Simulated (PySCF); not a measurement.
# GeO (SMILES [O]=[Ge]) at PBE/cc-pVTZ

Aim: the vertical ionisation energy of GeO at PBE/cc-pVTZ, from 2 runs. The job is set up through a Python script.

The results are computed with PySCF 2.14.0.

9 further runs of the same task are left out: 4 that didn't finish, 5 set aside as unsound or not needed.

**Experimental background.**

Germanium monoxide is a closed-shell diatomic with ten valence electrons, isovalent with CO and SiO, and it has a short, strong and polar multiple bond.

The equilibrium Ge–O distance in the X ¹Σ⁺ ground state, compiled from spectroscopy, is 1.625 Å [2]. Two other reference works give 1.651 Å [3] and 1.650 Å [4] for the gaseous molecule. These are old values, too long by about 0.03 Å, and the shorter distance is the one to set beside a computed equilibrium geometry.

The harmonic wavenumber ωₑ of the ground state is 986.49 cm⁻¹, also a compiled spectroscopic value [2]. The observed stretching fundamental of ⁷⁴Ge¹⁶O in an inert gas matrix is 973 cm⁻¹ [5]. The two are different quantities: anharmonicity lowers the fundamental by roughly 9 cm⁻¹, and the matrix can shift it further. A harmonic calculation therefore belongs beside ωₑ.

For the strength of the bond, reference works give 669 kJ/mol [6] and, in an older compilation, a dissociation energy of 6.89 eV [7]; on a common scale they differ by about 4 kJ/mol. Both are somewhat higher than the later accepted value of roughly 660 kJ/mol. The polarity of the bond appears in a total dipole moment of 3.282 D for the gaseous molecule [1].

The compiled standard entropy of the gas, 219.91 J/(mol K) [8], is an old value, lower than later tables by about 4 J/(mol K).

Sources

[1] a printed reference work, on electric dipole moments of small molecules
[2] a printed reference work, on spectroscopic constants of ground-state diatomic molecules
[3] a printed reference work, on bond energies and lengths of gaseous monoxides
[4] a printed reference work, on bond properties of heteronuclear diatomic molecules
[5] a printed reference work, on vibrational frequencies of diatomic molecules and radicals
[6] a printed reference work, on melting points, boiling points and bond dissociation energies
[7] a printed reference work, on electron affinities and diatomic molecule dissociation energies
[8] a printed reference work, on germanium electrode potentials and thermodynamic data

The runs below aren't set against these values.

## 1. The system as given

GeO: 2 atoms, total charge 0, spin state singlet. As SMILES, `[O]=[Ge]`. Geometry: a GFN2-xTB relaxation, a rough one for these elements and not checked as a minimum.

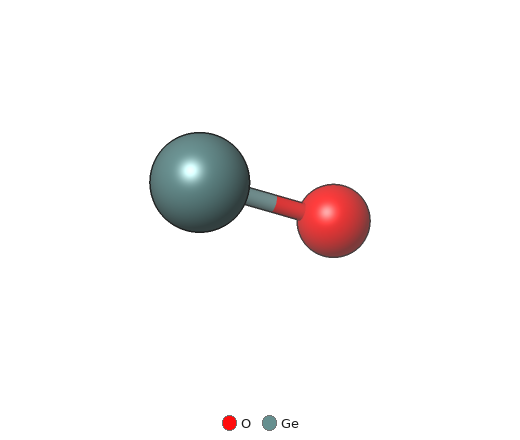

Viewed from a chosen angle; oxygen red, germanium teal.

## 2. A single-point energy at PBE/cc-pVTZ

Input file calc.py:

```python
from pyscf import gto, dft

mol = gto.M(
    atom='''
O      0.000000     0.000000     0.000000
Ge     0.000000     0.000000     2.979134
''',
    max_memory=1860,
    verbose=4,
    basis='cc-pvtz',
    unit='bohr',
)

mf = dft.RKS(mol)
mf.xc = 'pbe'
mf.grids.level = 5
mf.conv_tol = 1e-10
mf.kernel()
if not mf.converged:
    mf = mf.newton().run(mf.mo_coeff, mf.mo_occ)

e_final = mf.e_tot
print('E = %.10f Eh' % e_final)
```

Run with:

```bash
$ OMP_NUM_THREADS=1 python calc.py
```

Output:

```text
PySCF version 2.14.0

[INPUT] num. atoms = 2
[INPUT] num. electrons = 40
[INPUT] charge = 0
[INPUT] spin (= nelec alpha-beta = 2S) = 0
[INPUT] symmetry False subgroup None
[INPUT] Mole.unit = bohr
[INPUT] Symbol           X                Y                Z      unit          X                Y                Z       unit  Magmom
[INPUT]  1 O      0.000000000000   0.000000000000   0.000000000000 AA    0.000000000000   0.000000000000   0.000000000000 Bohr   0.0
[INPUT]  2 Ge     0.000000000000   0.000000000000   1.576489821077 AA    0.000000000000   0.000000000000   2.979134000000 Bohr   0.0

nuclear repulsion = 85.9310121666229
number of shells = 19
number of NR pGTOs = 153
number of NR cGTOs = 73
basis = cc-pvtz
ecp = {}

[... 58 lines left out ...]
converged SCF energy = -2151.91081948483
E = -2151.9108194848 Eh
```

It took 5.7 s on 1 thread of Arm Neoverse V2, shared host; peak memory 0.34 GiB.

## 3. The doublet cation at the same level

Input file run.py:

```python
from pyscf import gto, dft

mol = gto.Mole()
mol.atom = '''
O        0.000000       0.000000       0.000000
Ge       0.000000       0.000000       1.576490
'''
mol.charge = 1
mol.spin = 1
mol.basis = 'cc-pvtz'
mol.max_memory = 1860
mol.verbose = 3
mol.build()

mf = dft.UKS(mol, xc='pbe')
mf.grids.level = 5
mf.conv_tol = 1e-10
mf.kernel()
if not mf.converged:
    mf = mf.newton().run(mf.mo_coeff, mf.mo_occ)

e_tot = mf.e_tot
print('E(%s) = %.9f' % ('PBE', e_tot))
```

Run with:

```bash
$ OMP_NUM_THREADS=1 python run.py
```

Output:

```text
WARN: HOMO -0.300760012578438 >= LUMO -0.300760012578442

converged SCF energy = -2151.50745401027  <S^2> = 0.75414523  2S+1 = 2.0041409
E(PBE) = -2151.507454010
```

Run time: 11 s. Hardware: 1 thread of Arm Neoverse V2, shared host; peak memory 0.35 GiB.

## 4. Results

At PBE/cc-pVTZ:

| quantity | value |
| --- | --- |
| singlet GeO: total energy | -2151.91082 Eh |
| singlet GeO: dipole moment | 2.70 D |
| singlet GeO: HOMO energy | -7.12 eV |
| singlet GeO: LUMO energy | -2.65 eV |
| singlet GeO: HOMO–LUMO gap | 4.47 eV |
| doublet cation: total energy | -2151.50745 Eh |
| doublet cation: HOMO energy (highest over α and β) | -15.87 eV |
| doublet cation: LUMO energy (lowest over α and β) | -14.89 eV |
| doublet cation: ⟨S²⟩ | 0.754 |
| vertical ionisation energy (to the doublet cation) | 10.976 eV |

What this shows: The vertical ionisation energy comes to 10.98 eV (1059 kJ/mol). The negative HOMO energy of the first species, 7.12 eV, lies 3.86 eV below that difference.
